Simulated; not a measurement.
**RuO4 (ruthenium tetroxide): SVWN5/def2-SVP (core potential)**

Aim: the vertical ionisation energy of RuO4 (ruthenium tetroxide) at SVWN5/def2-SVP (core potential), from 2 runs. 

The calculation is run with an electronic-structure code.

4 further runs of the same task are left out: 3 that didn't finish, 1 set aside as unsound or not needed. Runs told in other sessions of the task aren't counted.

**What is known from experiment.**

The values below are for the free molecule and come from reference works.

Gas electron diffraction gives a Ru–O bond length of 1.706 Å in the tetrahedral molecule [3]. With all four bonds equivalent, this one length fixes the structure, and it can test a computed geometry to about a hundredth of an ångström.

The formation enthalpy of the gas from the elements at 298 K is −184.1 kJ/mol [1]. The matching calculation is for solid ruthenium and two O₂ molecules forming RuO₄, so any error in the computed energy of O₂ counts twice.

Photoelectron spectroscopy of the vapour places the first three bands at 12.15, 12.92 and 13.93 eV in one compilation [4], and at 12.1, 12.9 and 13.8 eV in another, which assigns all three to oxygen 2p π orbitals [2]; the assignment of the second and third is disputed. The first two agree within rounding; the third differs by about 0.1 eV. A further band, labelled 2t₂, lies at 16.10 eV [4]. The order and spacing of the bands can be compared with computed ionisation energies, but differences of 0.1 eV carry little weight.

In the electronic spectrum of the gas, two charge-transfer bands, assigned to excitation from oxygen 2p π orbitals into the empty e π* level, have maxima at 3.16 and 4.15 eV [2]. Their counterparts are computed excitation energies of dipole-allowed singlet states. The difference between ionisation energy and electron affinity is much larger, because it omits the attraction between the excited electron and the hole.

Sources

[1] a printed reference work, on thermochemical data of elements and inorganic compounds
[2] a printed reference work, on electronic spectra of transition-metal halide and oxide molecules
[3] a printed reference work, on gas-phase molecular structures of inorganic molecules
[4] a printed reference work, on photoelectron spectra of gaseous metal halides and oxides

The runs below aren't set against these values.

**1. The system as given**

The species is RuO4 (5 atoms), meant as a singlet with charge 0. SMILES: `[O]=[Ru](=[O])(=[O])=[O]`. Geometry: relaxed at PBE0-D4/def2-TZVP.

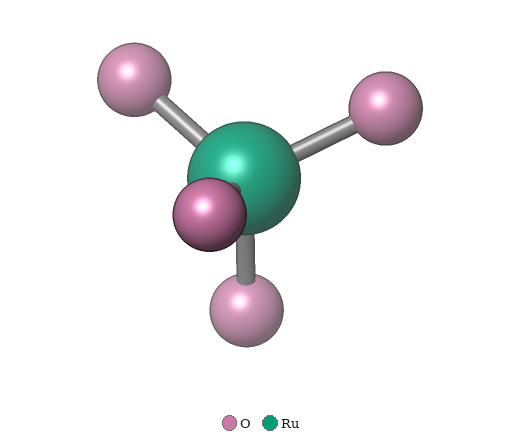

Viewed from a chosen angle; oxygen pink, ruthenium teal.

**2. A single-point energy at SVWN5/def2-SVP (core potential)**

in.yaml

```yaml
crystal:
  periodic: [false, false, false]
  atoms:
    - {symbol: O, position_ang: [-0.839900, -0.286700, 1.406400]}
    - {symbol: Ru, position_ang: [0.000000, 0.000000, 0.000000]}
    - {symbol: O, position_ang: [1.399200, -0.898800, -0.003100]}
    - {symbol: O, position_ang: [-0.938400, -0.430700, -1.303700]}
    - {symbol: O, position_ang: [0.379100, 1.616200, -0.099600]}
basis:
  gaussian: {orbitals: def2-SVP}
hamiltonian: {xc: {name: SVWN5}}
accuracy: high
output: {orbitals: {seedname: orbitals}}
```

Run with:

```sh
$ dft run in.yaml --threads 1 --pin off --max-ram 3480MiB --events-out events.jsonl --progress --plain --runs-dir runs
```

What it wrote:

```text
Warning: RAYON_NUM_THREADS=1 ignored (pool sized by the plan → 1); use --threads N
Functional definition: SVWN5
  name "SVWN5"
  exchange = slater_x
  correlation = vwn5_c
1901 factors; integrals over basis functions are off by at most 2.8e-9 eV
mean field evaluation 1: about -10672.1298 eV, gradient 1.4e2 eV
mean field evaluation 2: about -10467.1646 eV, gradient 3.1e2 eV
mean field evaluation 4: about -10695.1014 eV, gradient 6.5e1 eV
mean field evaluation 8: about -10702.5478 eV, gradient 1.5e0 eV
mean field evaluation 16: about -10702.5444 eV, gradient 8.0e-4 eV
mean field -10702.54440129 eV, -393.3112523022 hartree, gradient 3.9e-8 eV, S^2 0.000000; 0 other end points of the search recorded, 0 dependent functions left out
reference -10702.54440629 eV, -393.3112524862 hartree; 24, 24 occupied and 63, 63 virtual orbitals, 1901 factors
Total energy: -10702.54440629 eV, -393.3112524862 hartree
```

Wall time 4.2 s (1 thread of Arm Neoverse V2, shared host); peak memory 0.23 GiB.

**3. The doublet cation**

input.yaml

```yaml
crystal:
  periodic: [false, false, false]
  atoms:
    - symbol: O
      position_ang: [-0.839900, -0.286700, 1.406400]
    - symbol: Ru
      position_ang: [0.000000, 0.000000, 0.000000]
    - symbol: O
      position_ang: [1.399200, -0.898800, -0.003100]
    - symbol: O
      position_ang: [-0.938400, -0.430700, -1.303700]
    - symbol: O
      position_ang: [0.379100, 1.616200, -0.099600]
basis:
  gaussian:
    orbitals: def2-SVP
total_charge: 1
magnetization:
  spin_polarized: true
  initial_magnetization: 1
output:
  orbitals: {seedname: orbitals}
hamiltonian:
  xc: {name: SVWN5}
accuracy: high
```

Run with:

```sh
$ dft run input.yaml --threads 1 --pin off --max-ram 3480MiB --events-out events.jsonl --progress --plain --runs-dir runs
```

What it wrote (excerpt; [...] marks lines left out):

```text
Warning: RAYON_NUM_THREADS=1 ignored (pool sized by the plan → 1); use --threads N
[... 2 set-up lines as earlier in the session ...]
[...]
1900 factors; integrals over basis functions are off by at most 2.8e-9 eV
[...]
mean field -10689.84367042 eV, -392.8445090518 hartree, gradient 3.1e-8 eV, S^2 0.756368; 20 other end points of the search recorded, 0 dependent functions left out
reference -10689.84367634 eV, -392.8445092691 hartree; 24, 23 occupied and 63, 64 virtual orbitals, 1900 factors
Total energy: -10689.84367634 eV, -392.8445092691 hartree
```

Wall time 43 s (1 thread of Arm Neoverse V2, shared host); peak memory 0.29 GiB.

**4. Outcome**

At SVWN5/def2-SVP (core potential):

| quantity | value |
| --- | --- |
| singlet RuO4: total energy | -393.31125 Eh |
| singlet RuO4: HOMO energy | -9.08 eV |
| singlet RuO4: LUMO energy | -5.58 eV |
| singlet RuO4: HOMO–LUMO gap | 3.49 eV |
| doublet cation: total energy | -392.84451 Eh |
| doublet cation: HOMO energy (highest over α and β) | -16.34 eV |
| doublet cation: ⟨S²⟩ | 0.756 |
| vertical ionisation energy (to the doublet cation) | 12.701 eV |

The vertical ionisation energy comes to 12.70 eV (293 kcal/mol). The negative HOMO energy of the first species, 9.08 eV, lies 3.63 eV below that difference. HOMO and LUMO (doublet cation) coincide because both belong to a partly filled level; that is no closing of a gap.
